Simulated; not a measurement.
# GeH3Br: geometry and frequencies at several levels

Wanted for GeH3Br: geometry and frequencies at several levels.

Method: the levels named in each step.

**What is known from experiment.**

The values concern the free molecule in the gas phase, which has $C_{3v}$ symmetry and therefore three $a_1$ and three doubly degenerate $e$ fundamentals. A reference work on vibrational spectroscopy gives all six. The Ge–H stretches are at $2116\ \mathrm{cm^{-1}}$ ($\nu_1$, $a_1$) and $2127.0\ \mathrm{cm^{-1}}$ ($\nu_4$, $e$) [1]. The GeH$_3$ deformations follow at $833\ \mathrm{cm^{-1}}$ ($\nu_2$, $a_1$) and $871.4\ \mathrm{cm^{-1}}$ ($\nu_5$, $e$), and the GeH$_3$ rock at $578.1\ \mathrm{cm^{-1}}$ ($\nu_6$, $e$) [1]. The Ge–Br stretch is the lowest, at $305\ \mathrm{cm^{-1}}$ ($\nu_3$, $a_1$) [1]. These are observed fundamentals, not harmonic wavenumbers. The difference matters most for the two Ge–H stretches, where anharmonicity places the fundamental below the harmonic value by some tens of $\mathrm{cm^{-1}}$, more than the separation between the two modes.

For the Ge–Br bond length, one reference work gives $2.297\ \mathrm{Å}$ [2], and another gives $2.299\ \mathrm{Å}$, from microwave and infrared spectroscopy [3]. The two compiled values differ by only $0.002\ \mathrm{Å}$. They serve to check a calculated bond length to about a hundredth of an ångström, but not to decide between methods whose results differ by a few thousandths.

Sources

[1] a printed reference work, on vibrational frequencies of small polyatomic molecules
[2] a printed reference work, on bond lengths, covalent radii and electronegativity differences
[3] a printed reference work, on gas-phase molecular structures, bond lengths and angles

This is context; the session makes no direct comparison.

### 1 The system as given

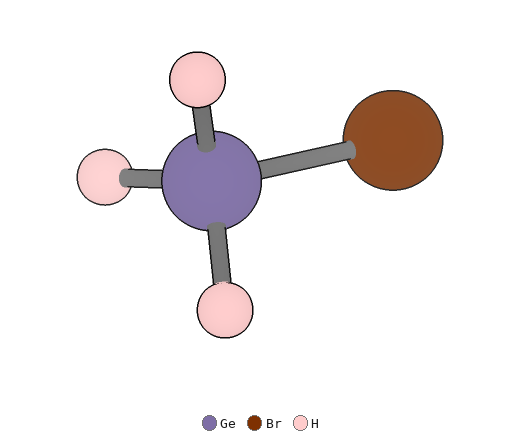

The starting structure, seen from a chosen angle (germanium purple, bromine brown, hydrogen pink).

Coordinates:

```xyz
5

Ge   -1.1495    0.0607   -0.0202
Br    1.1053   -0.0583    0.0195
H    -1.5147    1.4745   -0.3566
H    -1.6396   -0.3269    1.3418
H    -1.6272   -0.8964   -1.0697
```

### 2 A rough first relaxation, PBE-D4/def2-SVP

This run stands in another session on the same molecule. It ended at:

```xyz
5

Ge   -1.1516    0.0605   -0.0203
Br    1.1752   -0.0620    0.0207
H    -1.5349    1.5190   -0.3670
H    -1.6636   -0.3381    1.3843
H    -1.6507   -0.9259   -1.1029
```

### 3 Relaxation, PBE0-D4/def2-TZVPP

This run stands in another session on the same molecule. It ended at:

```xyz
5

Ge   -1.1555    0.0607   -0.0204
Br    1.1500   -0.0607    0.0202
H    -1.5259    1.5062   -0.3639
H    -1.6535   -0.3350    1.3724
H    -1.6407   -0.9177   -1.0936
```

### 4 Frequencies, PBE0-D4/def2-TZVPP

File input.yaml:

```yaml
crystal:
  periodic: [false, false, false]
  atoms:
    - { symbol: Ge, position_ang: [-1.15553582, 0.06073604, -0.02040474] }
    - { symbol: Br, position_ang: [1.15002424, -0.06071461, 0.02023272] }
    - { symbol: H, position_ang: [-1.52591532, 1.50618439, -0.36391021] }
    - { symbol: H, position_ang: [-1.65348901, -0.33495416, 1.37242207] }
    - { symbol: H, position_ang: [-1.64072409, -0.91772166, -1.09357984] }
basis:
  gaussian: { orbitals: def2-TZVPP }
hamiltonian:
  xc: pbe0
  dispersion: d4
phonons: {}
```

Started as:

```
dft run input.yaml --threads 2 --pin off --max-ram 5120MiB --backend cpu --events-out ev --progress --plain --runs-dir out
```

What it wrote, cut to the lines that bear on the results:

```text
Warning: RAYON_NUM_THREADS=2 ignored (pool sized by the plan → 2); use --threads N
[...]
Functional definition: PBE0
[...]
991 factors; their error is unknown
[...]
mean field -126599.09655762 eV, -4652.4309865428 hartree, gradient 1.3e-5 eV, S^2 0.000000; 0 other end points of the search recorded, 0 dependent functions left out
[...]
reference -126599.09658376 eV, -4652.4309875034 hartree; 35, 35 occupied and 103, 103 virtual orbitals, 991 factors
[...]
991 factors; their error is unknown
mean field -126599.09647203 eV, -4652.4309833974 hartree, gradient 7.7e-7 eV, S^2 0.000000; 0 other end points of the search recorded, 0 dependent functions left out
[...]
reference -126599.09649817 eV, -4652.4309843580 hartree; 35, 35 occupied and 103, 103 virtual orbitals, 991 factors
[...]
991 factors; their error is unknown
[...]
mean field -126599.09647155 eV, -4652.4309833799 hartree, gradient 7.9e-7 eV, S^2 0.000000; 0 other end points of the search recorded, 0 dependent functions left out
[...]
reference -126599.09649769 eV, -4652.4309843404 hartree; 35, 35 occupied and 103, 103 virtual orbitals, 991 factors
[...]
991 factors; their error is unknown
mean field -126599.09647744 eV, -4652.4309835962 hartree, gradient 7.9e-7 eV, S^2 0.000000; 0 other end points of the search recorded, 0 dependent functions left out
[...]
reference -126599.09650358 eV, -4652.4309845568 hartree; 35, 35 occupied and 103, 103 virtual orbitals, 991 factors
[...]
991 factors; their error is unknown
mean field -126599.09654959 eV, -4652.4309862478 hartree, gradient 7.7e-7 eV, S^2 0.000000; 0 other end points of the search recorded, 0 dependent functions left out
[...]
reference -126599.09657573 eV, -4652.4309872084 hartree; 35, 35 occupied and 103, 103 virtual orbitals, 991 factors
[...]
991 factors; their error is unknown
mean field -126599.09651460 eV, -4652.4309849619 hartree, gradient 7.7e-7 eV, S^2 0.000000; 0 other end points of the search recorded, 0 dependent functions left out
[...]
reference -126599.09654074 eV, -4652.4309859226 hartree; 35, 35 occupied and 103, 103 virtual orbitals, 991 factors
[...]
991 factors; their error is unknown
mean field -126599.09650879 eV, -4652.4309847485 hartree, gradient 7.7e-7 eV, S^2 0.000000; 0 other end points of the search recorded, 0 dependent functions left out
[...]
reference -126599.09653493 eV, -4652.4309857089 hartree; 35, 35 occupied and 103, 103 virtual orbitals, 991 factors
Total energy: -126599.16395198 eV, -4652.4334632399 hartree
Atom 0 at    -1.155536     0.060736    -0.020405 Å, force    -0.000549     0.000029    -0.000010 eV/Å
Atom 1 at     1.150024    -0.060715     0.020233 Å, force     0.000265    -0.000014     0.000005 eV/Å
Atom 2 at    -1.525915     1.506184    -0.363910 Å, force     0.000090    -0.000100     0.000024 eV/Å
Atom 3 at    -1.653489    -0.334954     1.372422 Å, force     0.000098     0.000023    -0.000092 eV/Å
Atom 4 at    -1.640724    -0.917722    -1.093580 Å, force     0.000097     0.000062     0.000073 eV/Å
Dipole moment:    -0.395370     0.020828    -0.006969 e Å
Vibrations: 308.92 571.86 571.87 831.47 869.37 869.43 2164.58 2177.08 2177.08 cm⁻¹, zero-point energy 0.653499 eV
```

Wall time 83 s (2 threads of Intel Xeon at 2.50GHz (Skylake/Cascade Lake), shared host); peak memory 0.34 GiB.

Harmonic frequencies (cm⁻¹; negative: imaginary): 309, 572, 572, 831, 869, 869, 2165, 2177, 2177.

### 5 Relaxation, PBE-D4/def2-TZVPP

Changes to input.yaml since step 4:

```diff
@@ -11,4 +11,6 @@
 hamiltonian:
-  xc: pbe0
+  xc: pbe
   dispersion: d4
-phonons: {}
+relax:
+  f_tol: 0.002
+  max_steps: 150
```

Started as:

```
dft run input.yaml --threads 2 --pin off --max-ram 5120MiB --backend cpu --events-out ev --progress --plain --runs-dir out
```

What it wrote, cut to the lines that bear on the results:

```text
Warning: RAYON_NUM_THREADS=2 ignored (pool sized by the plan → 2); use --threads N
[...]
Functional definition: PBE
[...]
911 factors; their error is unknown
[...]
mean field -126595.03998832 eV, -4652.2819103707 hartree, gradient 5.7e-5 eV, S^2 0.000000; 0 other end points of the search recorded, 0 dependent functions left out
[...]
reference -126595.04002300 eV, -4652.2819116452 hartree; 35, 35 occupied and 103, 103 virtual orbitals, 911 factors
relax step   1: F+E_penalty+E_count = -126595.12008687 eV  Δ(F+E_penalty+E_count) = +0.000e0 eV  max|allowed force component| = 2.764e-1 eV/Å  Δτ_max = 0.0000 Å  (25 SCF iters, accepted)
[...]
relax step   4: F+E_penalty+E_count = -126595.12561813 eV  Δ(F+E_penalty+E_count) = -2.532e-6 eV  max|allowed force component| = 2.054e-2 eV/Å  Δτ_max = 0.0020 Å  (29 SCF iters, accepted)
[...]
relax step   5: F+E_penalty+E_count = -126595.12563004 eV  Δ(F+E_penalty+E_count) = -1.191e-5 eV  max|allowed force component| = 7.700e-4 eV/Å  Δτ_max = 0.0010 Å  (19 SCF iters, accepted)
911 factors; their error is unknown
mean field -126595.04582861 eV, -4652.2821249974 hartree, gradient 5.6e-5 eV, S^2 0.000000; 1 other end points of the search recorded, 0 dependent functions left out
[...]
reference -126595.04586339 eV, -4652.2821262757 hartree; 35, 35 occupied and 103, 103 virtual orbitals, 911 factors
Total energy: -126595.12566483 eV, -4652.2850589243 hartree
Atom 0 at    -1.157743     0.060852    -0.020443 Å, force    -0.000770     0.000041    -0.000014 eV/Å
Atom 1 at     1.168019    -0.061663     0.020550 Å, force     0.000557    -0.000030     0.000010 eV/Å
Atom 2 at    -1.530620     1.516294    -0.366324 Å, force     0.000044    -0.000478     0.000113 eV/Å
Atom 3 at    -1.659075    -0.337577     1.382018 Å, force     0.000087     0.000136    -0.000466 eV/Å
Atom 4 at    -1.646222    -0.924376    -1.101041 Å, force     0.000083     0.000330     0.000356 eV/Å
Dipole moment:    -0.382866     0.020168    -0.006748 e Å
```

Wall time 17 s (2 threads of Intel Xeon at 2.50GHz (Skylake/Cascade Lake), shared host); peak memory 0.17 GiB.

Step by step:

| step | E - E(step 1) (eV) | largest force component (eV/Å) |
| --- | --- | --- |
| 1 | 0.0000 | 0.2764 |
| 2 | -0.0053 | 0.0322 |
| 3 | -0.0055 | 0.0061 |
| 4 | -0.0055 | 0.0205 |
| 5 | -0.0055 | 0.0008 |

Step 1 is the start.

Before: Bond lengths: Ge1–Br2 2.309 Å, Ge1–H3 1.531 Å, Ge1–H4 1.531 Å, Ge1–H5 1.531 Å. Angles: Br2–Ge1–H3 107.2°, Br2–Ge1–H4 107.2°, Br2–Ge1–H5 107.2°, H3–Ge1–H4 111.7°, H3–Ge1–H5 111.7°, H4–Ge1–H5 111.7°.

After: Bond lengths: Ge1–Br2 2.329 Å, Ge1–H3 1.542 Å, Ge1–H4 1.542 Å, Ge1–H5 1.542 Å. Angles: Br2–Ge1–H3 107.2°, Br2–Ge1–H4 107.2°, Br2–Ge1–H5 107.2°, H3–Ge1–H4 111.7°, H3–Ge1–H5 111.7°, H4–Ge1–H5 111.7°.

### 6 Frequencies, PBE-D4/def2-TZVPP

File input.yaml:

```yaml
crystal:
  periodic: [false, false, false]
  atoms:
    - { symbol: Ge, position_ang: [-1.1577431, 0.06085154, -0.02044342] }
    - { symbol: Br, position_ang: [1.16801936, -0.06166276, 0.02054989] }
    - { symbol: H, position_ang: [-1.53061962, 1.51629416, -0.36632375] }
    - { symbol: H, position_ang: [-1.65907499, -0.33757724, 1.38201831] }
    - { symbol: H, position_ang: [-1.64622166, -0.9243757, -1.10104103] }
basis:
  gaussian: { orbitals: def2-TZVPP }
hamiltonian:
  xc: pbe
  dispersion: d4
phonons: {}
```

Started as:

```
dft run input.yaml --threads 2 --pin off --max-ram 5120MiB --backend cpu --events-out ev --progress --plain --runs-dir out
```

What it wrote, cut to the lines that bear on the results:

```text
Warning: RAYON_NUM_THREADS=2 ignored (pool sized by the plan → 2); use --threads N
[...]
Functional definition: PBE
[...]
911 factors; their error is unknown
[...]
mean field -126595.04582861 eV, -4652.2821249973 hartree, gradient 5.6e-5 eV, S^2 0.000000; 0 other end points of the search recorded, 0 dependent functions left out
[...]
reference -126595.04586339 eV, -4652.2821262757 hartree; 35, 35 occupied and 103, 103 virtual orbitals, 911 factors
[...]
911 factors; their error is unknown
mean field -126595.04574873 eV, -4652.2821220617 hartree, gradient 1.7e-6 eV, S^2 0.000000; 0 other end points of the search recorded, 0 dependent functions left out
[...]
reference -126595.04578351 eV, -4652.2821233402 hartree; 35, 35 occupied and 103, 103 virtual orbitals, 911 factors
[...]
911 factors; their error is unknown
[...]
911 factors; their error is unknown
mean field -126595.04578225 eV, -4652.2821232937 hartree, gradient 2.5e-6 eV, S^2 0.000000; 0 other end points of the search recorded, 0 dependent functions left out
[...]
reference -126595.04581703 eV, -4652.2821245718 hartree; 35, 35 occupied and 103, 103 virtual orbitals, 911 factors
Total energy: -126595.12566483 eV, -4652.2850589243 hartree
Atom 0 at    -1.157743     0.060852    -0.020443 Å, force    -0.000774     0.000042    -0.000014 eV/Å
Atom 1 at     1.168019    -0.061663     0.020550 Å, force     0.000559    -0.000030     0.000010 eV/Å
Atom 2 at    -1.530620     1.516294    -0.366324 Å, force     0.000045    -0.000477     0.000113 eV/Å
Atom 3 at    -1.659075    -0.337577     1.382018 Å, force     0.000087     0.000136    -0.000465 eV/Å
Atom 4 at    -1.646222    -0.924376    -1.101041 Å, force     0.000083     0.000330     0.000356 eV/Å
Dipole moment:    -0.382869     0.020168    -0.006748 e Å
Vibrations: 294.88 548.18 548.20 797.18 836.49 836.57 2084.84 2105.47 2105.47 cm⁻¹, zero-point energy 0.629672 eV
```

Wall time 40 s (2 threads of Intel Xeon at 2.50GHz (Skylake/Cascade Lake), shared host); peak memory 0.17 GiB.

Harmonic frequencies (cm⁻¹; negative: imaginary): 295, 548, 548, 797, 836, 837, 2085, 2105, 2105.

### 7 Relaxation, r2SCAN-D4/def2-TZVPP

File input.yaml:

```yaml
crystal:
  periodic: [false, false, false]
  atoms:
    - { symbol: Ge, position_ang: [-1.15553582, 0.06073604, -0.02040474] }
    - { symbol: Br, position_ang: [1.15002424, -0.06071461, 0.02023272] }
    - { symbol: H, position_ang: [-1.52591532, 1.50618439, -0.36391021] }
    - { symbol: H, position_ang: [-1.65348901, -0.33495416, 1.37242207] }
    - { symbol: H, position_ang: [-1.64072409, -0.91772166, -1.09357984] }
basis:
  gaussian: { orbitals: def2-TZVPP }
hamiltonian:
  xc: r2scan
  dispersion: d4
relax:
  f_tol: 0.002
  max_steps: 150
```

Started as:

```
dft run input.yaml --threads 2 --pin off --max-ram 5120MiB --backend cpu --events-out ev --progress --plain --runs-dir out
```

What it wrote, cut to the lines that bear on the results:

```text
Warning: RAYON_NUM_THREADS=2 ignored (pool sized by the plan → 2); use --threads N
[...]
Functional definition: r2SCAN
[...]
911 factors; their error is unknown
[...]
mean field -126613.70259214 eV, -4652.9677484112 hartree, gradient 5.2e-5 eV, S^2 0.000000; 0 other end points of the search recorded, 0 dependent functions left out
[...]
reference -126613.70260161 eV, -4652.9677487590 hartree; 35, 35 occupied and 103, 103 virtual orbitals, 911 factors
relax step   1: F+E_penalty+E_count = -126613.71950139 eV  Δ(F+E_penalty+E_count) = +0.000e0 eV  max|allowed force component| = 6.429e-2 eV/Å  Δτ_max = 0.0000 Å  (27 SCF iters, accepted)
[...]
relax step   3: F+E_penalty+E_count = -126613.71985086 eV  Δ(F+E_penalty+E_count) = -2.191e-5 eV  max|allowed force component| = 3.398e-3 eV/Å  Δτ_max = 0.0015 Å  (31 SCF iters, accepted)
[...]
relax step   4: F+E_penalty+E_count = -126613.71985132 eV  Δ(F+E_penalty+E_count) = -4.636e-7 eV  max|allowed force component| = 8.242e-4 eV/Å  Δτ_max = 0.0002 Å  (19 SCF iters, accepted)
911 factors; their error is unknown
mean field -126613.70294215 eV, -4652.9677612738 hartree, gradient 2.1e-5 eV, S^2 0.000000; 1 other end points of the search recorded, 0 dependent functions left out
[...]
reference -126613.70295161 eV, -4652.9677616214 hartree; 35, 35 occupied and 103, 103 virtual orbitals, 911 factors
Total energy: -126613.71986078 eV, -4652.9683830221 hartree
Atom 0 at    -1.156238     0.060779    -0.020418 Å, force    -0.000824     0.000044    -0.000015 eV/Å
Atom 1 at     1.150898    -0.060776     0.020252 Å, force     0.000749    -0.000040     0.000013 eV/Å
Atom 2 at    -1.526188     1.502721    -0.363093 Å, force     0.000032     0.000129    -0.000030 eV/Å
Atom 3 at    -1.653423    -0.333923     1.369005 Å, force     0.000021    -0.000040     0.000129 eV/Å
Atom 4 at    -1.640689    -0.915270    -1.090985 Å, force     0.000022    -0.000094    -0.000098 eV/Å
Dipole moment:    -0.394063     0.020762    -0.006946 e Å
```

Wall time 27 s (2 threads of Intel Xeon at 2.50GHz (Skylake/Cascade Lake), shared host); peak memory 0.19 GiB.

Relaxation path:

```csv
step,E - E(step 1) (eV),largest force component (eV/Å)
1,0.0000,0.0643
2,-0.0003,0.0171
3,-0.0004,0.0034
4,-0.0004,0.0008
```

Step 1 is the start.

Before: Bond lengths: Ge1–Br2 2.309 Å, Ge1–H3 1.531 Å, Ge1–H4 1.531 Å, Ge1–H5 1.531 Å. Angles: Br2–Ge1–H3 107.2°, Br2–Ge1–H4 107.2°, Br2–Ge1–H5 107.2°, H3–Ge1–H4 111.7°, H3–Ge1–H5 111.7°, H4–Ge1–H5 111.7°.

After: Bond lengths: Ge1–Br2 2.311 Å, Ge1–H3 1.528 Å, Ge1–H4 1.528 Å, Ge1–H5 1.528 Å. Angles: Br2–Ge1–H3 107.2°, Br2–Ge1–H4 107.2°, Br2–Ge1–H5 107.2°, H3–Ge1–H4 111.7°, H3–Ge1–H5 111.7°, H4–Ge1–H5 111.7°.

### 8 Frequencies, r2SCAN-D4/def2-TZVPP

File input.yaml:

```yaml
crystal:
  periodic: [false, false, false]
  atoms:
    - { symbol: Ge, position_ang: [-1.15623807, 0.06077883, -0.02041849] }
    - { symbol: Br, position_ang: [1.15089774, -0.06077595, 0.02025174] }
    - { symbol: H, position_ang: [-1.52618833, 1.50272086, -0.36309311] }
    - { symbol: H, position_ang: [-1.65342256, -0.33392343, 1.36900511] }
    - { symbol: H, position_ang: [-1.64068877, -0.9152703, -1.09098526] }
basis:
  gaussian: { orbitals: def2-TZVPP }
hamiltonian:
  xc: r2scan
  dispersion: d4
phonons: {}
```

Started as:

```
dft run input.yaml --threads 2 --pin off --max-ram 5120MiB --backend cpu --events-out ev --progress --plain --runs-dir out
```

What it wrote, cut to the lines that bear on the results:

```text
Warning: RAYON_NUM_THREADS=2 ignored (pool sized by the plan → 2); use --threads N
[...]
Functional definition: r2SCAN
[...]
911 factors; their error is unknown
[...]
mean field -126613.70294215 eV, -4652.9677612738 hartree, gradient 5.2e-5 eV, S^2 0.000000; 0 other end points of the search recorded, 0 dependent functions left out
[...]
reference -126613.70295161 eV, -4652.9677616214 hartree; 35, 35 occupied and 103, 103 virtual orbitals, 911 factors
[...]
911 factors; their error is unknown
mean field -126613.70285647 eV, -4652.9677581249 hartree, gradient 1.4e-6 eV, S^2 0.000000; 0 other end points of the search recorded, 0 dependent functions left out
[...]
reference -126613.70286593 eV, -4652.9677584726 hartree; 35, 35 occupied and 103, 103 virtual orbitals, 911 factors
[...]
911 factors; their error is unknown
[...]
911 factors; their error is unknown
mean field -126613.70289574 eV, -4652.9677595683 hartree, gradient 9.6e-7 eV, S^2 0.000000; 0 other end points of the search recorded, 0 dependent functions left out
[...]
reference -126613.70290520 eV, -4652.9677599159 hartree; 35, 35 occupied and 103, 103 virtual orbitals, 911 factors
Total energy: -126613.71986078 eV, -4652.9683830221 hartree
Atom 0 at    -1.156238     0.060779    -0.020418 Å, force    -0.000825     0.000044    -0.000015 eV/Å
Atom 1 at     1.150898    -0.060776     0.020252 Å, force     0.000749    -0.000040     0.000013 eV/Å
Atom 2 at    -1.526188     1.502721    -0.363093 Å, force     0.000032     0.000129    -0.000030 eV/Å
Atom 3 at    -1.653423    -0.333923     1.369005 Å, force     0.000021    -0.000040     0.000129 eV/Å
Atom 4 at    -1.640689    -0.915270    -1.090985 Å, force     0.000022    -0.000094    -0.000098 eV/Å
Dipole moment:    -0.394064     0.020762    -0.006947 e Å
Vibrations: 305.61 576.23 576.25 833.83 872.66 872.78 2156.47 2173.33 2173.39 cm⁻¹, zero-point energy 0.653431 eV
```

It took 63 s on 2 threads of Intel Xeon at 2.50GHz (Skylake/Cascade Lake), shared host; peak memory 0.18 GiB.

Harmonic frequencies (cm⁻¹; negative: imaginary): 306, 576, 576, 834, 873, 873, 2156, 2173, 2173.

### 9 Relaxation, B3LYP-D4/def2-TZVPP

File input.yaml:

```yaml
crystal:
  periodic: [false, false, false]
  atoms:
    - { symbol: Ge, position_ang: [-1.15553582, 0.06073604, -0.02040474] }
    - { symbol: Br, position_ang: [1.15002424, -0.06071461, 0.02023272] }
    - { symbol: H, position_ang: [-1.52591532, 1.50618439, -0.36391021] }
    - { symbol: H, position_ang: [-1.65348901, -0.33495416, 1.37242207] }
    - { symbol: H, position_ang: [-1.64072409, -0.91772166, -1.09357984] }
basis:
  gaussian: { orbitals: def2-TZVPP }
hamiltonian:
  xc: { name: B3LYP }
  dispersion: d4
relax:
  f_tol: 0.002
  max_steps: 150
```

Started as:

```
dft run input.yaml --threads 2 --pin off --max-ram 5120MiB --backend cpu --events-out ev --progress --plain --runs-dir out
```

What it wrote, cut to the lines that bear on the results:

```text
Warning: RAYON_NUM_THREADS=2 ignored (pool sized by the plan → 2); use --threads N
[...]
Functional definition: B3LYP
[...]
979 factors; their error is unknown
[...]
mean field -126616.56168782 eV, -4653.0728182396 hartree, gradient 1.3e-5 eV, S^2 0.000000; 0 other end points of the search recorded, 0 dependent functions left out
[...]
reference -126616.56192034 eV, -4653.0728267842 hartree; 35, 35 occupied and 103, 103 virtual orbitals, 979 factors
relax step   1: F+E_penalty+E_count = -126616.69382086 eV  Δ(F+E_penalty+E_count) = +0.000e0 eV  max|allowed force component| = 3.116e-1 eV/Å  Δτ_max = 0.0000 Å  (27 SCF iters, accepted)
[...]
relax step   4: F+E_penalty+E_count = -126616.69736991 eV  Δ(F+E_penalty+E_count) = -1.068e-5 eV  max|allowed force component| = 2.602e-3 eV/Å  Δτ_max = 0.0010 Å  (32 SCF iters, accepted)
[...]
relax step   5: F+E_penalty+E_count = -126616.69737015 eV  Δ(F+E_penalty+E_count) = -2.437e-7 eV  max|allowed force component| = 1.124e-4 eV/Å  Δτ_max = 0.0001 Å  (33 SCF iters, accepted)
979 factors; their error is unknown
[...]
mean field -126616.56567459 eV, -4653.0729647506 hartree, gradient 1.3e-5 eV, S^2 0.000000; 1 other end points of the search recorded, 0 dependent functions left out
[...]
reference -126616.56590739 eV, -4653.0729733056 hartree; 35, 35 occupied and 103, 103 virtual orbitals, 979 factors
Total energy: -126616.69760294 eV, -4653.0778130280 hartree
Atom 0 at    -1.160561     0.061001    -0.020493 Å, force    -0.000042     0.000002    -0.000001 eV/Å
Atom 1 at     1.168106    -0.061668     0.020552 Å, force     0.000112    -0.000006     0.000002 eV/Å
Atom 2 at    -1.530225     1.507168    -0.364165 Å, force    -0.000020     0.000067    -0.000016 eV/Å
Atom 3 at    -1.657866    -0.334948     1.373088 Å, force    -0.000026    -0.000018     0.000064 eV/Å
Atom 4 at    -1.645094    -0.918024    -1.094221 Å, force    -0.000025    -0.000045    -0.000050 eV/Å
Dipole moment:    -0.409886     0.021594    -0.007225 e Å
```

It took 36 s on 2 threads of Intel Xeon at 2.50GHz (Skylake/Cascade Lake), shared host; peak memory 0.34 GiB.

The steps of the relaxation:

| step | E - E(step 1) (eV) | largest force component (eV/Å) |
| --- | --- | --- |
| 1 | 0.0000 | 0.3116 |
| 2 | -0.0032 | 0.0380 |
| 3 | -0.0035 | 0.0171 |
| 4 | -0.0035 | 0.0026 |
| 5 | -0.0035 | 0.0001 |

Step 1 is the start.

Before: Bond lengths: Ge1–Br2 2.309 Å, Ge1–H3 1.531 Å, Ge1–H4 1.531 Å, Ge1–H5 1.531 Å. Angles: Br2–Ge1–H3 107.2°, Br2–Ge1–H4 107.2°, Br2–Ge1–H5 107.2°, H3–Ge1–H4 111.7°, H3–Ge1–H5 111.7°, H4–Ge1–H5 111.7°.

After: Bond lengths: Ge1–Br2 2.332 Å, Ge1–H3 1.532 Å, Ge1–H4 1.532 Å, Ge1–H5 1.532 Å. Angles: Br2–Ge1–H3 107.1°, Br2–Ge1–H4 107.1°, Br2–Ge1–H5 107.1°, H3–Ge1–H4 111.7°, H3–Ge1–H5 111.7°, H4–Ge1–H5 111.7°.

[end of part 1 of 2]
